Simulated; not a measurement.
**GaAs: relaxing cell and atoms**

The task, for GaAs: one run (relaxing cell and atoms).

Computed with the unnamed code (DFT HSE06, scalar-relativistic, plane waves, PAW, unless a step's input says otherwise).

**What was measured.**

A printed reference work, textbook reports, for a bulk crystal of GaAs at 298 K: lattice constant a 5.65325 ± 0.00002 Å.

The results are compared with them further down.

## 1. The structure to begin with

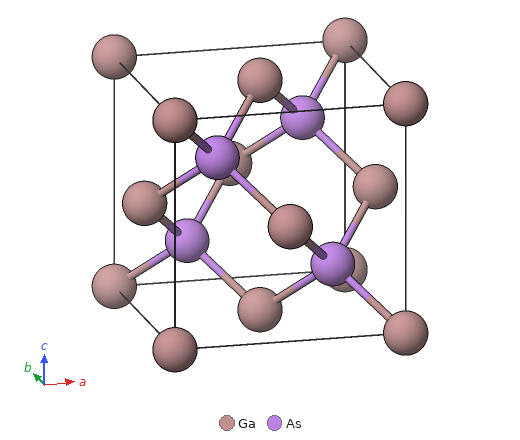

The starting structure, seen slightly off an axis (gallium pink, arsenic purple). Atoms on the faces are drawn again on the opposite ones. The cell drawn here is the conventional one.

Coordinates:

```cif
data_structure
_symmetry_space_group_name_H-M 'P 1'
_symmetry_Int_Tables_number 1
_cell_length_a 3.9973
_cell_length_b 3.9973
_cell_length_c 3.9973
_cell_angle_alpha 60.000
_cell_angle_beta 60.000
_cell_angle_gamma 60.000
_cell_volume 45.16
loop_
_atom_site_label
_atom_site_type_symbol
_atom_site_fract_x
_atom_site_fract_y
_atom_site_fract_z
_atom_site_occupancy
Ga1 Ga 0.00000 0.00000 0.00000 1
As1 As 0.25000 0.25000 0.25000 1
```

## 2. Relaxing cell and atoms: GaAs, no spin

input.yaml reads:

```yaml
crystal:
  lattice:
    - [0.0, 2.8265, 2.8265]
    - [2.8265, 0.0, 2.8265]
    - [2.8265, 2.8265, 0.0]
  atoms:
    - { symbol: Ga, position: [0.0, 0.0, 0.0] }
    - { symbol: As, position: [0.25, 0.25, 0.25] }
scf:
  occupations: { method: gaussian, width: 0.05 }
output:
  forces: true
  stress: true
  eigenvalues: true
  write_density: true
  write_potential: true
  elf: true
  volumetric_format: npy
hamiltonian:
  xc: hse06
kpoints:
  mp_grid: { grid: [6, 6, 6] }
relax:
  f_tol: 0.003
  cell: { stress_tol: 0.03 }
```

The run is started by

```bash
> dft run input.yaml --threads 4 --pin off --max-ram 8192MiB --backend cpu --events-out ev --progress --plain --runs-dir out
```

The program printed:

```text
Warning: RAYON_NUM_THREADS=4 ignored (pool sized by the plan → 4); use --threads N
Engine: dft, x86_64-unknown-linux-gnu
Pseudopotentials: kind: paw
Pseudopotential: Ga, paw, valence charge 13, recommended cutoff 420 eV (normal), Ga.paw
Pseudopotential: As, paw, valence charge 15, recommended cutoff 420 eV (normal), As.paw
Functional definition: HSE06
  parameter a = 0.25
  parameter omega = 0.11/bohr
  exchange = pbe_x - a*pbe_x_sr(omega) + a*exact_x_sr(omega)
  correlation = pbe_c
Crystal: 2 atoms, lattice volume = 45.162 Å³
Basis set: ecut = 420 eV, 893 PW (Γ), exchange–correlation on 54×54×54 points (8 copies of the dense FFT grid, shifted against one another)
Bands: 18, of which v1, the nominal top of the filled ones, is band 14 counted from 1 (13 counted from 0)
Symmetry: 24 space group operations
Space group: F-43m (ITA 216), of the structure as read, at distance tolerance 3.6e-5 Å
k-points: 16 of 216 (time reversal used)
Non-local potential: Ga, projectors of the file, l = 0: 2, l = 1: 2, l = 2: 3, l = 3: 1
Non-local potential: As, projectors of the file, l = 0: 2, l = 1: 2, l = 2: 3, l = 3: 1
PAW form: soft (Blöchl's): semilocal exchange-correlation on the pseudo side does not see the compensation charge
PAW frozen core: Ga, regenerated for the run's functional, and the local potential with it (the file was generated under x = pbe(κ = 0.804, μ = 0.2195149727645171), c = pbe(β = 0.06672455060314922))
PAW frozen core: As, regenerated for the run's functional, and the local potential with it (the file was generated under x = pbe(κ = 0.804, μ = 0.2195149727645171), c = pbe(β = 0.06672455060314922))
PAW one-centre angular grid: Ga, 590 points (default); XC on 64 Gauss nodes
PAW one-centre angular grid: As, 590 points (default); XC on 64 Gauss nodes
Initial density: superposition of atomic densities (neutral atoms: chi_scale 0, normalization atom), corrected by the library's trained network
Initial wavefunctions: pseudopotential atomic-orbital guess
Functional: x = pbe(κ = 0.804, μ = 0.2195149727645171), c = pbe(β = 0.06672455060314922), warm-up for x = pbe(κ = 0.804, μ = 0.2195149727645171) + 0.25 (exact − pbe) at short range (hse, ω = 0.20786987370883472 Å⁻¹), c = pbe(β = 0.06672455060314922); HSE06 as pw.x's `hse` composes it (authors' and Libxc's form: `xc: wpbeh`)
SCF iter   1: F=—  HF=-8639.814921 eV  |F-HF|=—  |Δ(HF+E_count)|=         —  Δρ=1.44e-3  dr2=1.76e-3  ethr=1.77e-3  ⟨swp⟩=5.9  Hψ=1108  notcnv=0
preconditioner: auto → none  [insulator: Δε(μ)=0.513 eV  Ē_g=15.497 eV  σ=0.050 eV  W_gap=1.00  n_scr=14 (ndim 8)  ℏωp=23.4 eV  f_vac=0.086  D(μ)=0.00/eV (n_scr^D=0)]
iter 2 solved again at ethr=5.00e-7 eV; its pass at ethr=6.27e-6 eV (dr2=1.40e-4 eV) is discarded
SCF iter   2: F=—  HF=-8639.814706 eV  |F-HF|=—  |Δ(HF+E_count)|=   2.15e-4  Δρ=4.39e-4  dr2=1.43e-4  ethr=5.00e-7  ⟨swp⟩=2.8  Hψ=1370  notcnv=0
SCF iter   3: F=-8639.814715 eV  HF=-8639.814699 eV  |F-HF|=1.60e-5  |Δ(HF+E_count)|=   7.17e-6  Δρ=2.23e-4  dr2=2.63e-5  ethr=5.00e-7  ⟨swp⟩=3.4  Hψ=739  notcnv=0
SCF 1 stopped early in 3 iterations: F = -8639.814715 eV  dr2 = 2.63e-5
Initial density: handed on by an earlier stage of this run
Initial wavefunctions: those handed on with the density
Functional: x = pbe(κ = 0.804, μ = 0.2195149727645171) + 0.25 (exact − pbe) at short range (hse, ω = 0.20786987370883472 Å⁻¹), c = pbe(β = 0.06672455060314922); HSE06 as pw.x's `hse` composes it (authors' and Libxc's form: `xc: wpbeh`)
Exchange kernel: α = 0.2500, screened, ω = 0.2079 Å⁻¹, Wigner–Seitz truncation, v(0) = 1046.6309 eV·Å³, q-mesh 6×6×6, nearest image of the exchange supercell L = 23.98 Å, pair-density grid 15×15×15, without the augmentation charges, whose exchange is taken in its separable form by FFT convolution over the k-point mesh (sized by the pseudopotential files, 24×24×24 at the most), smooth part of the exact exchange by density-matrix convolution
Frozen-core exchange: fock
SCF iter   1: F=—  HF=-8641.595896 eV  |F-HF|=—  |Δ(HF+E_count)|=         —  Δρ=1.30e-2  dr2=2.96e-2  ethr=9.39e-7  ⟨swp⟩=6.1  Hψ=1434  notcnv=0
preconditioner: auto → none  [insulator: Δε(μ)=1.317 eV  Ē_g=18.207 eV  σ=0.050 eV  W_gap=1.00  n_scr=14 (ndim 8)  ℏωp=23.4 eV  f_vac=0.080  D(μ)=0.00/eV (n_scr^D=0)]
SCF iter   2: F=—  HF=-8641.575595 eV  |F-HF|=—  |Δ(HF+E_count)|=   2.03e-2  Δρ=2.84e-3  dr2=2.37e-3  ethr=9.39e-7  ⟨swp⟩=4.0  Hψ=1025  notcnv=0
SCF iter   3: F=—  HF=-8641.584544 eV  |F-HF|=—  |Δ(HF+E_count)|=   8.95e-3  Δρ=3.16e-3  dr2=1.49e-3  ethr=9.39e-7  ⟨swp⟩=4.0  Hψ=1021  notcnv=0
SCF iter   4: F=—  HF=-8641.584391 eV  |F-HF|=—  |Δ(HF+E_count)|=   1.53e-4  Δρ=1.13e-3  dr2=2.49e-4  ethr=9.39e-7  ⟨swp⟩=3.0  Hψ=686  notcnv=0
SCF iter   5: F=—  HF=-8641.584402 eV  |F-HF|=—  |Δ(HF+E_count)|=   1.14e-5  Δρ=3.22e-5  dr2=1.53e-5  ethr=6.42e-7  ⟨swp⟩=2.1  Hψ=513  notcnv=0
SCF iter   6: F=—  HF=-8641.584601 eV  |F-HF|=—  |Δ(HF+E_count)|=   1.99e-4  Δρ=2.14e-4  dr2=8.53e-6  ethr=2.88e-9  ⟨swp⟩=5.0  Hψ=972  notcnv=0
SCF iter   7: F=-8641.584594 eV  HF=-8641.584594 eV  |F-HF|=2.94e-7  |Δ(HF+E_count)|=   7.04e-6  Δρ=1.95e-5  dr2=2.43e-7  ethr=2.88e-9  ⟨swp⟩=4.0  Hψ=765  notcnv=0
SCF 2 stopped early in 7 iterations: F = -8641.584594 eV  dr2 = 2.43e-7
hybrid outer 1: dexx = +1.046e-2 eV, tail = 6.63e-5 eV
Exchange kernel: α = 0.2500, screened, ω = 0.2079 Å⁻¹, Wigner–Seitz truncation, v(0) = 1046.6309 eV·Å³, q-mesh 6×6×6, nearest image of the exchange supercell L = 23.98 Å, pair-density grid 15×15×15, without the augmentation charges, whose exchange is taken in its separable form by FFT convolution over the k-point mesh (sized by the pseudopotential files, 24×24×24 at the most), smooth part of the exact exchange by density-matrix convolution
Frozen-core exchange: fock
SCF iter   1: F=—  HF=-8641.584711 eV  |F-HF|=—  |Δ(HF+E_count)|=         —  Δρ=7.04e-5  dr2=2.08e-6  ethr=1.18e-6  ⟨swp⟩=4.1  Hψ=659  notcnv=0
preconditioner: auto → none  [insulator: Δε(μ)=1.422 eV  Ē_g=18.031 eV  σ=0.050 eV  W_gap=1.00  n_scr=14 (ndim 8)  ℏωp=23.4 eV  f_vac=0.079  D(μ)=0.00/eV (n_scr^D=0)]
SCF iter   2: F=—  HF=-8641.584711 eV  |F-HF|=—  |Δ(HF+E_count)|=   7.83e-7  Δρ=2.97e-5  dr2=3.31e-7  ethr=5.61e-9  ⟨swp⟩=4.0  Hψ=920  notcnv=0
SCF iter   3: F=—  HF=-8641.584712 eV  |F-HF|=—  |Δ(HF+E_count)|=   7.95e-7  Δρ=1.51e-5  dr2=1.12e-7  ethr=6.99e-10  ⟨swp⟩=3.1  Hψ=740  notcnv=0
SCF iter   4: F=—  HF=-8641.584712 eV  |F-HF|=—  |Δ(HF+E_count)|=   2.44e-8  Δρ=1.14e-6  dr2=2.00e-9  ethr=3.47e-10  ⟨swp⟩=3.0  Hψ=572  notcnv=0
SCF iter   5: F=—  HF=-8641.584712 eV  |F-HF|=—  |Δ(HF+E_count)|=   7.82e-9  Δρ=1.70e-6  dr2=1.48e-9  ethr=1.19e-12  ⟨swp⟩=4.1  Hψ=963  notcnv=0
SCF iter   6: F=-8641.584712 eV  HF=-8641.584712 eV  |F-HF|=3.62e-10  |Δ(HF+E_count)|=   2.16e-9  Δρ=2.61e-7  dr2=3.68e-10  ethr=1.19e-12  ⟨swp⟩=4.0  Hψ=835  notcnv=0
SCF 3 stopped early in 6 iterations: F = -8641.584712 eV  dr2 = 3.68e-10
hybrid outer 2: dexx = +1.054e-6 eV, tail = 3.21e-8 eV, Δε = 2.91e-3 eV (about 9.97e-5 eV left of the loop's levels)
Exchange kernel: α = 0.2500, screened, ω = 0.2079 Å⁻¹, Wigner–Seitz truncation, v(0) = 1046.6309 eV·Å³, q-mesh 6×6×6, nearest image of the exchange supercell L = 23.98 Å, pair-density grid 15×15×15, without the augmentation charges, whose exchange is taken in its separable form by FFT convolution over the k-point mesh (sized by the pseudopotential files, 24×24×24 at the most), smooth part of the exact exchange by density-matrix convolution
Frozen-core exchange: fock
SCF iter   1: F=—  HF=-8641.584712 eV  |F-HF|=—  |Δ(HF+E_count)|=         —  Δρ=2.48e-6  dr2=1.50e-9  ethr=5.73e-10  ⟨swp⟩=6.6  Hψ=731  notcnv=0
preconditioner: auto → none  [insulator: Δε(μ)=1.423 eV  Ē_g=18.030 eV  σ=0.050 eV  W_gap=1.00  n_scr=14 (ndim 8)  ℏωp=23.4 eV  f_vac=0.079  D(μ)=0.00/eV (n_scr^D=0)]
SCF iter   2: F=—  HF=-8641.584712 eV  |F-HF|=—  |Δ(HF+E_count)|=  1.27e-11  Δρ=4.15e-7  dr2=1.17e-10  ethr=4.57e-12  ⟨swp⟩=3.9  Hψ=680  notcnv=0
SCF iter   3: F=—  HF=-8641.584712 eV  |F-HF|=—  |Δ(HF+E_count)|=  4.73e-11  Δρ=3.55e-7  dr2=3.81e-11  ethr=1.00e-12  ⟨swp⟩=3.9  Hψ=781  notcnv=0
SCF iter   4: F=—  HF=-8641.584712 eV  |F-HF|=—  |Δ(HF+E_count)|=  1.82e-12  Δρ=8.93e-8  dr2=4.01e-12  ethr=1.00e-12  ⟨swp⟩=2.0  Hψ=512  notcnv=0
SCF iter   5: F=-8641.584712 eV  HF=-8641.584712 eV  |F-HF|=3.64e-12  |Δ(HF+E_count)|=  7.28e-12  Δρ=2.95e-8  dr2=9.77e-13  ethr=1.00e-12  ⟨swp⟩=2.0  Hψ=512  notcnv=0
SCF 4 converged in 5 iterations: F = -8641.584712 eV  dr2 = 9.77e-13
  Residual-converged pass: ⟨swp⟩=3.6  Hψ=906  notcnv=0  max |occ|·‖R‖ = 9.4e-9 eV (tolerance 1.0e-8 eV)  dr2=9.20e-13  dr2_onsite=8.25e-14  max |Δocc| = 7.7e-98
hybrid outer 3: dexx = +3.379e-10 eV, tail = 8.02e-12 eV, Δε = 1.07e-4 eV (about 3.58e-6 eV left of the loop's levels)
relax step   1: F+E_penalty+E_count = -8641.58471217 eV  Δ(F+E_penalty+E_count) = +0.000e0 eV  max|allowed force component| = 1.320e-16 eV/Å  Δτ_max = 0.0000 Å  P = +1.172 GPa  Ω = 45.162 Å³  (21 SCF iters, accepted)
[... 35 lines left out ...]
relax step   2: F+E_penalty+E_count = -8641.58700714 eV  Δ(F+E_penalty+E_count) = -2.295e-3 eV  max|allowed force component| = 2.450e-17 eV/Å  Δτ_max = 0.0000 Å  P = +0.140 GPa  Ω = 45.786 Å³  energy of the carried Pulay correction = -2.311e-4 eV  (17 SCF iters, accepted)
[... 33 lines left out ...]
relax step   3: F+E_penalty+E_count = -8641.58701405 eV  Δ(F+E_penalty+E_count) = -6.908e-6 eV  max|allowed force component| = 1.836e-17 eV/Å  Δτ_max = 0.0000 Å  P = +0.004 GPa  Ω = 45.871 Å³  energy of the carried Pulay correction = -2.627e-4 eV  (14 SCF iters, accepted)
[... 25 lines left out ...]
relax step   4: F+E_penalty+E_count = -8641.58726333 eV  Δ(F+E_penalty+E_count) = -2.493e-4 eV  max|allowed force component| = 1.482e-17 eV/Å  Δτ_max = 0.0000 Å  P = +0.003 GPa  Ω = 45.871 Å³  stress off target by 2.74e-3 GPa  SCF on the basis re-selected at this cell (its energy is not comparable with the rows above)  (12 SCF iters)
basis re-selected at this cell: Δ(F+E_penalty+E_count) = -2.493e-4 eV, ΔP = -0.001 GPa vs the last step (what re-selecting the basis moved, of the pressure what is left beyond the Pulay correction that the steps carried, after the strain that the cell walked since its last selection, with what the two solves' SCF thresholds leave and, on support functions, any second-order correction that the steps lacked; it is no measure of the basis error at this ecutwfc). This SCF's stress stands 2.74e-3 GPa from its target on what of the cell is left free (relax.cell.stress_tol is 3.00e-2 GPa) and its largest allowed force component is 1.48e-17 eV/Å (relax.f_tol is 3.00e-3 eV/Å): within both
hybrid SCF converged: 2 outer / 12 inner (+0 warm-up), last move |dexx| = 2.27e-10 eV, tail = 3.54e-11 eV
Stability not checked: this state was not tested for a lower state beside it, because the functional holds exact exchange (a hybrid, or Hartree-Fock), whose exchange loop this test does not read (fock_operator; see scf.lower_state_search)
Free energy (F): -8641.587263 eV
Frozen-core exchange: fock
Harris-Foulkes:  -8641.587263 eV  (|F-HF|=2.36e-11)
Internal energy: -8641.587263 eV  (E = F + TS)
E sigma→0 (E₀):  -8641.587263 eV
Fermi energy:    8.223682 eV
--- Per-component energies (eV) ---
  E_band       = -392.433015
  E_kinetic    = 217.294107
  E_local      = -3941.923793  (includes V_loc(G=0)·N_el)
  E_nonlocal   = -244.684581
  E_hartree    = 1988.279382
  E_xc         = -119.188249
  E_vxc        = -109.751083  (∫ρ·V_xc dr)
  E_exx        = -109.320453  (= α·E_x^exact, valence–valence)
  E_paw        = -3746.312422  (= ΣΔE_a)
  E_vpaw       = -71.285411  (= ΣTr[D̂ρ^β])
  E_aug_tail   = -0.000110  (compensation charges beyond the density's cutoff)
  E_ewald      = -2685.083147
  E_core_change = -0.647998  (= ΣΔE_core)
  E_smearing   = -0.000000  (= −TS)
  E_closure    = 0.000001  (closes the sum)
  Σ components = -8641.587263   (vs F -8641.587263, Δ=0.00e0)
--- Forces (eV/Å), atoms counted from 1 ---
  atom   1  Ga     0.00000000     0.00000000    -0.00000000
  atom   2  As    -0.00000000    -0.00000000     0.00000000
  max |Σ_I F_I| component: 2.78e-17 eV/Å
--- Stress (GPa, compression-positive) ---
        0.002739      -0.000000      -0.000000
       -0.000000       0.002739       0.000000
       -0.000000       0.000000       0.002739
  P = ⅓ Tr σ = 0.0027 GPa (0.027 kbar)
--- Band table (eV; the first three rows and the last of 16) ---
  k-point 0: bands = ["-30.9591", "-30.9591", "-30.9591", "-30.9481", "-30.9481", "-9.8327", "-9.8327", "-9.8327", "-9.7551", "-9.7551", "-6.2642", "7.5770", "7.5770", "7.5770", "8.8683", "12.1036", "12.1036", "12.1036"]
  k-point 1: bands = ["-30.9590", "-30.9589", "-30.9589", "-30.9481", "-30.9481", "-9.8453", "-9.8276", "-9.8276", "-9.7554", "-9.7554", "-5.9268", "4.7959", "7.1836", "7.1836", "9.9575", "12.6774", "12.6774", "13.0646"]
  k-point 2: bands = ["-30.9588", "-30.9585", "-30.9585", "-30.9480", "-30.9480", "-9.8696", "-9.8187", "-9.8187", "-9.7544", "-9.7544", "-5.0462", "1.8378", "6.6005", "6.6005", "9.5186", "13.1025", "13.1025", "15.7692"]
  k-point 15: bands = ["-30.9592", "-30.9580", "-30.9575", "-30.9483", "-30.9475", "-9.9012", "-9.8017", "-9.7930", "-9.7682", "-9.7498", "-3.5414", "0.4188", "4.0168", "4.1939", "11.5520", "11.8141", "15.6568", "15.9564"]
--- Relaxed structure (3 steps of the walk, 3 accepted, 1 SCFs on fresh bases) ---
  F+E_penalty+E_count = -8641.58726333 eV   max|allowed force component| = 1.482e-17 eV/Å   (the final SCF, on the basis selected at the relaxed cell)
  cell:  # Å, volume = 45.8714 Å³
    - [-2.8024546180925725e-34, 2.841215047816438, 2.841215047816438]
    - [2.841215047816438, 8.534748155100113e-33, 2.841215047816438]
    - [2.841215047816438, 2.841215047816438, 6.57302992243531e-33]
  atoms:
    - { symbol: Ga, position: [-8.659246315202945e-34, 8.4321185430009e-34, 9.283847688758569e-34] }
    - { symbol: As, position: [0.25, 0.25, 0.25] }
```

Run time: 31 s. Hardware: 4 threads of Intel Xeon 6975P-C (Granite Rapids), shared host; peak memory 1.6 GiB.

Step by step:

| step | E - E(step 1) (eV/cell) | largest force component (eV/Å) | pressure (GPa) | volume (Å³) |
| --- | --- | --- | --- | --- |
| 1 | 0.0000 | 0.0000 | 1.17 | 45.16 |
| 2 | -0.0023 | 0.0000 | 0.14 | 45.79 |
| 3 | -0.0023 | 0.0000 | 0.00 | 45.87 |
| 4 | -0.0026 | 0.0000 | 0.00 | 45.87 |

Step 1 is the start. Step 4 repeats the geometry before it on a plane-wave basis chosen anew for that cell, so its energy need not be comparable with the rows above.

Lengths and angles in the start's conventional setting:

|  | before | after | change |
| --- | --- | --- | --- |
| a (Å) | 5.653 | 5.682 | +0.5 % |
| b (Å) | 5.653 | 5.682 | +0.5 % |
| c (Å) | 5.653 | 5.682 | +0.5 % |
| volume (Å³/atom) | 22.58 | 22.94 | +1.6 % |
| shortest distance (Å) | 2.448 | 2.461 | +0.5 % |
| space group (0.01 Å) | F-43m | F-43m | same |

Forces and stress were held to the start's 24 operations: a distortion of lower symmetry was not tested.

The maps below are laid out on this run's own conventional cell (a, b, c = 5.682, 5.682, 5.682 Å).

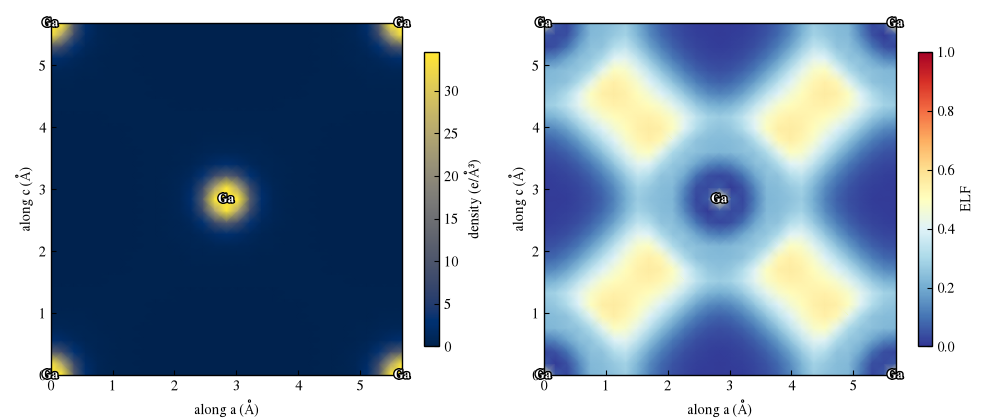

Density (left) and ELF (right) in a lattice plane of the grid's cell (edges 5.68 and 5.68 Å, at 0.000 of the third edge), which holds Ga. Only atoms in the plane are labelled; the density scale stops at 34.56 e/Å³. Both are smooth fields of the valence electrons: close to the nuclei they are not physical.

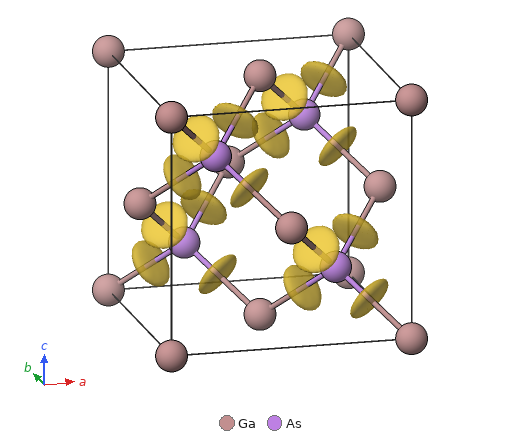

Surface of ELF = 0.75, drawn in one cell.

The highest ELF values outside the cores: 0.81 on the As–Ga line, 1.1 Å from As.

## 3. The runs side by side

```
step  volume (Å³/atom)  pressure (GPa)  energy (eV)  gap on the mesh (eV)  time
   2             22.94             0.0    -8641.587                  1.29  31 s
```

| quantity | value |
| --- | --- |
| relaxed cell, step 2 (conventional) | a = 5.682 Å, b = 5.682 Å, c = 5.682 Å, α = 90.00°, β = 90.00°, γ = 90.00° |

What this shows: A measured lattice constant a of GaAs is 5.65325 Å (298 K; a printed reference work, textbook); the calculated 5.682 Å misses it by +0.5 %. That is the cell relaxed with HSE06, without thermal expansion or zero-point motion.
